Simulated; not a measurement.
**SiH4 (SMILES [SiH4]) at 6 levels**

Aim: a comparison of 6 runs (B3LYP/6-31G, UPBE0/6-31G, r2SCAN0/6-31G, MP2/6-31G, BCCD(T)/3-21G, UCCSD(T)/3-21G) of SiH4. 

The calculation is run with an electronic-structure code.

53 further runs of the same task are left out: 2 that didn't finish, 51 set aside as unsound or not needed.

**What is known from experiment.**

All values here are for the gas-phase molecule and come from reference works, so they suit general comparison rather than fine tests. The Si–H bond length is given as 1.480 ± 0.005 Å [3], with 1.479 Å [1] and 1.481 Å [2] beside it.

The vibrational fundamentals include the symmetric stretch ν₁ (a₁) at 2187.0 cm⁻¹, the antisymmetric stretch ν₃ (t₂) at 2190.6 cm⁻¹ and the bend ν₄ (t₂) at 914.2 cm⁻¹ [7]. Anharmonicity puts the observed stretches roughly 80 cm⁻¹ below harmonic frequencies, far more than the gap between the two.

The standard enthalpy of formation of the gas is 34.3 kJ/mol [4]; another compilation gives 8.2 kcal/mol at 298.15 K [6], which is the same value within rounding. Relative to a static reaction energy from solid silicon and H₂, zero-point motion raises the enthalpy by about 20 kJ/mol, and thermal terms at room temperature lower it by about 10 kJ/mol.

The first ionisation energy is 11.00 ± 0.02 eV [10]. This corresponds to the adiabatic threshold; vertical ionisation lies more than 1 eV higher, because the cation distorts strongly from the tetrahedral shape.

For the Si 2p core level, Rydberg series limits in soft X-ray absorption lie at 107.2 eV (2p₃/₂) and 107.8 eV (2p₁/₂) [9]. The difference of 0.6 eV is the spin-orbit splitting. Photoelectron spectroscopy gives a Si 2p binding energy of 107.1 eV [12], slightly below both limits.

Gas-kinetic measurements give Arrhenius activation energies for hydrogen abstraction. For attack by CF₃ they are 4.9 kcal/mol with SiH₄ and 6.0 kcal/mol with SiD₄; for CH₃ they are 6.9 and 8.2 kcal/mol [8]. Deuteration thus raises the activation energy by 1.1 and 1.3 kcal/mol, in the direction expected from the lower zero-point energy of the Si–D bond. These are fitted rate parameters, not classical barrier heights.

The remaining values are less secure. The bend ν₂ (e) is listed at 974.6 cm⁻¹ [7], a little above the usual value of about 970 cm⁻¹. Stretching frequencies of 2180 cm⁻¹ (symmetric) and 2183 cm⁻¹ (antisymmetric) [1] are old and several cm⁻¹ too low. A formation enthalpy of 30.54 kJ/mol [5] is likewise an older figure, below the now usual 34 kJ/mol. The average dipole polarizability of 5.44 × 10⁻²⁴ cm³ [11] is unusually high, the usual value being about 4.8 × 10⁻²⁴ cm³.

Sources

[1] a printed reference work, on XH stretching frequencies of simple hydrides
[2] a printed reference work, on equilibrium geometries of small hydride molecules
[3] a printed reference work, on bond lengths and angles of inorganic molecules
[4] a printed reference work, on standard thermodynamic data of inorganic substances
[5] a printed reference work, on standard thermochemical data of inorganic and organic substances
[6] a printed reference work, on standard thermochemical properties of inorganic compounds
[7] a printed reference work, on vibrational frequencies of small polyatomic molecules
[8] a printed reference work, on gas-phase hydrogen abstraction by radicals from silanes
[9] a printed reference work, on synchrotron absorption and photoionization spectroscopy of molecules
[10] a printed reference work, on ionisation energies of gas-phase atoms and small molecules
[11] a printed reference work, on average electric dipole polarizabilities of molecules
[12] a printed reference work, on core-level binding energies from photoelectron spectroscopy

This is context; the session makes no direct comparison.

## (1) The molecule

SiH4 has 5 atoms, charge 0, and is taken as a singlet. SMILES: `[SiH4]`. The H2–Si1 distance was set to 3.711 Å, away from the relaxed value. At this shape a bond of the SMILES string is far longer than usual.

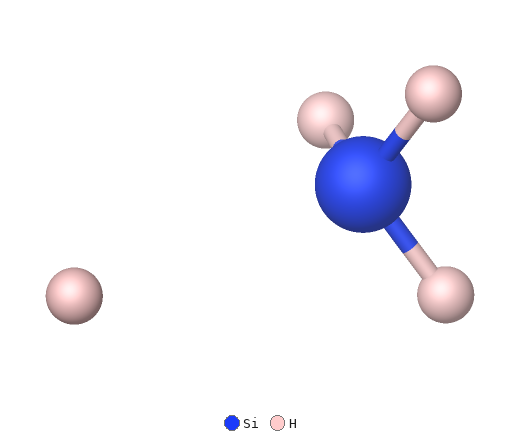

Viewed from a chosen angle; silicon blue, hydrogen pink.

## (2) A single-point energy at B3LYP/6-31G (run 1)

Contents of molecule.yaml:

```yaml
crystal:
  periodic: [false, false, false]
  atoms:
    - {symbol: Si, position_ang: [-1.451406, 1.032605, -1.336606]}
    - {symbol: H, position_ang: [0.967600, -0.688400, 0.890900]}
    - {symbol: H, position_ang: [-2.782406, 1.077505, -0.680506]}
    - {symbol: H, position_ang: [-1.556506, 0.292305, -2.619106]}
    - {symbol: H, position_ang: [-0.982906, 2.416405, -1.600706]}
basis:
  gaussian: {orbitals: 6-31G}
hamiltonian: {xc: {name: B3LYP}}
accuracy: high
```

Command:

```sh
$ dft run molecule.yaml --threads 1 --pin off --max-ram 2610MiB --events-out events.jsonl --progress --plain --runs-dir runs
```

Output:

```text
Warning: RAYON_NUM_THREADS=1 ignored (pool sized by the plan → 1); use --threads N
Functional definition: B3LYP
  name "B3LYP"
  parameter a0 = 0.2
  parameter ax = 0.72
  parameter ac = 0.81
  exchange = (1 - a0 - ax)*slater_x + ax*b88_x + a0*exact_x
  correlation = (1 - ac)*vwn_rpa_c + ac*lyp_c
465 factors; integrals over basis functions are off by at most 3.4e-9 eV
mean field evaluation 1: about -7935.9395 eV, gradient 1.1e1 eV
mean field evaluation 2: about -7928.4698 eV, gradient 2.2e1 eV
mean field evaluation 4: about -7935.7849 eV, gradient 1.1e1 eV
mean field evaluation 8: about -7936.7894 eV, gradient 2.7e-5 eV
mean field -7936.78942289 eV, -291.6716315422 hartree, gradient 2.2e-8 eV, S^2 0.000000; 0 other end points of the search recorded, 0 dependent functions left out
reference -7936.78945822 eV, -291.6716328406 hartree; 9, 9 occupied and 12, 12 virtual orbitals, 465 factors
Total energy: -7936.78945822 eV, -291.6716328406 hartree
```

Run time: 0.95 s. Hardware: 1 thread of Arm Neoverse V1, shared host.

## (3) A single-point energy at UPBE0/6-31G (run 2)

Contents of run.yaml:

```yaml
crystal:
  periodic: [false, false, false]
  atoms:
    - {symbol: Si, position_ang: [-1.451406, 1.032605, -1.336606]}
    - {symbol: H, position_ang: [0.967600, -0.688400, 0.890900]}
    - {symbol: H, position_ang: [-2.782406, 1.077505, -0.680506]}
    - {symbol: H, position_ang: [-1.556506, 0.292305, -2.619106]}
    - {symbol: H, position_ang: [-0.982906, 2.416405, -1.600706]}
basis:
  gaussian: {orbitals: 6-31G}
accuracy: high
hamiltonian: {xc: {name: PBE0}}
magnetization: {spin_polarized: true}
```

Command:

```sh
$ dft run run.yaml --threads 1 --pin off --max-ram 2610MiB --events-out events.jsonl --progress --plain --runs-dir runs
```

Output:

```text
Warning: RAYON_NUM_THREADS=1 ignored (pool sized by the plan → 1); use --threads N
Functional definition: PBE0
  name "PBE0"
  parameter a = 0.25
  parameter kappa = 0.804
  parameter beta = 0.06672455060314922
  exchange = (1 - a)*pbe_x(kappa = kappa, mu = beta*pi^2/3) + a*exact_x
  correlation = pbe_c(beta = beta)
465 factors; integrals over basis functions are off by at most 3.4e-9 eV
mean field evaluation 1: about -7932.0892 eV, gradient 4.3e0 eV
mean field evaluation 2: about -7928.5568 eV, gradient 1.3e1 eV
mean field evaluation 4: about -7932.2702 eV, gradient 1.7e0 eV
mean field evaluation 8: about -7932.3061 eV, gradient 1.3e-1 eV
mean field evaluation 16: about -7932.3064 eV, gradient 5.8e-7 eV
mean field evaluation 32: about -7933.6242 eV, gradient 5.5e-1 eV
mean field -7933.62448204 eV, -291.5553221113 hartree, gradient 1.3e-8 eV, S^2 0.970557; 3 other end points of the search recorded, 0 dependent functions left out
reference -7933.62448470 eV, -291.5553222088 hartree; 9, 9 occupied and 12, 12 virtual orbitals, 465 factors
Total energy: -7933.62448470 eV, -291.5553222088 hartree
```

Run time: 3.3 s. Hardware: 1 thread of Arm Neoverse V1, shared host; peak memory 0.12 GiB.

Runs 3 to 5 aren't shown in full; the table further down has their settings and results.

## (4) The energy at UCCSD(T)/3-21G (run 6)

Contents of in.yaml:

```yaml
crystal:
  periodic: [false, false, false]
  atoms:
    - {symbol: Si, position_ang: [-1.451406, 1.032605, -1.336606]}
    - {symbol: H, position_ang: [0.967600, -0.688400, 0.890900]}
    - {symbol: H, position_ang: [-2.782406, 1.077505, -0.680506]}
    - {symbol: H, position_ang: [-1.556506, 0.292305, -2.619106]}
    - {symbol: H, position_ang: [-0.982906, 2.416405, -1.600706]}
basis:
  gaussian: {orbitals: 3-21G.json}
magnetization: {spin_polarized: true}
correlation: {method: ccsd_t, frozen_orbitals: {H: 0, Si: 5}}
accuracy: high
scf: {omitted_lower_state_checks: [cluster_reference, increment]}
```

The basis set 3-21G is read from a file made from the Basis Set Exchange's data (not shown).

Command:

```sh
$ dft run in.yaml --threads 1 --pin off --max-ram 2610MiB --events-out events.jsonl --progress --plain --runs-dir runs
```

Output, shortened:

```text
Warning: RAYON_NUM_THREADS=1 ignored (pool sized by the plan → 1); use --threads N
Functional definition: HF
  name "HF"
[...]
410 factors; integrals over basis functions are off by at most 3.2e-9 eV
[...]
mean field -7879.79632975 eV, -289.5771740004 hartree, gradient 1.5e-8 eV, S^2 0.989301; 5 other end points of the search recorded, 0 dependent functions left out
5 core orbitals not correlated: weight in the atoms' cores, before any rotation towards them, 1.000 or more for the frozen orbitals, at most 0.000 for the correlated occupied ones
reference -7879.79632975 eV, -289.5771740004 hartree; 4, 4 occupied and 12, 12 virtual orbitals, 410 factors
second order -1.36206896 eV of doubles, -0.00000000 eV of singles
cycle   1  -1.71437988 eV  change   -3.5e-1 eV  update   4.9e-2
[...]
cycle  33  -1.90246913 eV  change  -1.2e-10 eV  update  2.7e-10
perturbative correction -0.02445685 eV, -0.0008987726 hartree
Total energy: -7881.72325573 eV, -289.6479872240 hartree
Checks for a lower state left out: cluster_reference, increment
```

It took 0.3 s on 1 thread of Arm Neoverse V1, shared host.

## (5) All runs side by side

| run | level | frozen core orbitals | energy (Eh) | wall time |
| --- | --- | --- | --- | --- |
| 1 | B3LYP/6-31G | – | -291.671633 | 0.95 s |
| 2 | UPBE0/6-31G | – | -291.555322 | 3.3 s |
| 3 | r2SCAN0/6-31G | – | -291.594239 | 2 s |
| 4 | MP2/6-31G | 5 | -291.058518 | 0.18 s |
| 5 | BCCD(T)/3-21G | 5 | -289.650533 | 0.2 s |
| 6 | UCCSD(T)/3-21G | 5 | -289.647987 | 0.3 s |

## (6) Results

| quantity | value |
| --- | --- |
| run 6: total energy | -289.64799 Eh |
| run 6: correlation energy (5 core orbitals frozen) | -70.8 mEh |
| run 6: (T) correction | -0.90 mEh |
| run 6: ⟨S²⟩ of the reference determinant | 0.989 |
| run 6: T1 diagnostic | 0.011 |

In words: Totals of different functionals can't be ranked against each other. In runs 4, 5 the log says that unrestricted orbitals would lower the reference, so the values rest on an unstable closed-shell determinant (other closed-shell runs at this shape may share the fault). In runs 1, 3, 4 a closed-shell determinant meets a far-stretched bond, which it describes badly. Spin contamination of the reference: run 6 ⟨S²⟩ = 0.99, run 2 ⟨S²⟩ = 0.97. Where it is this large, the reference is a mixture of spin states, and values that rest on it are in doubt. All runs together took 6.9 s, the longest 3.3 s.
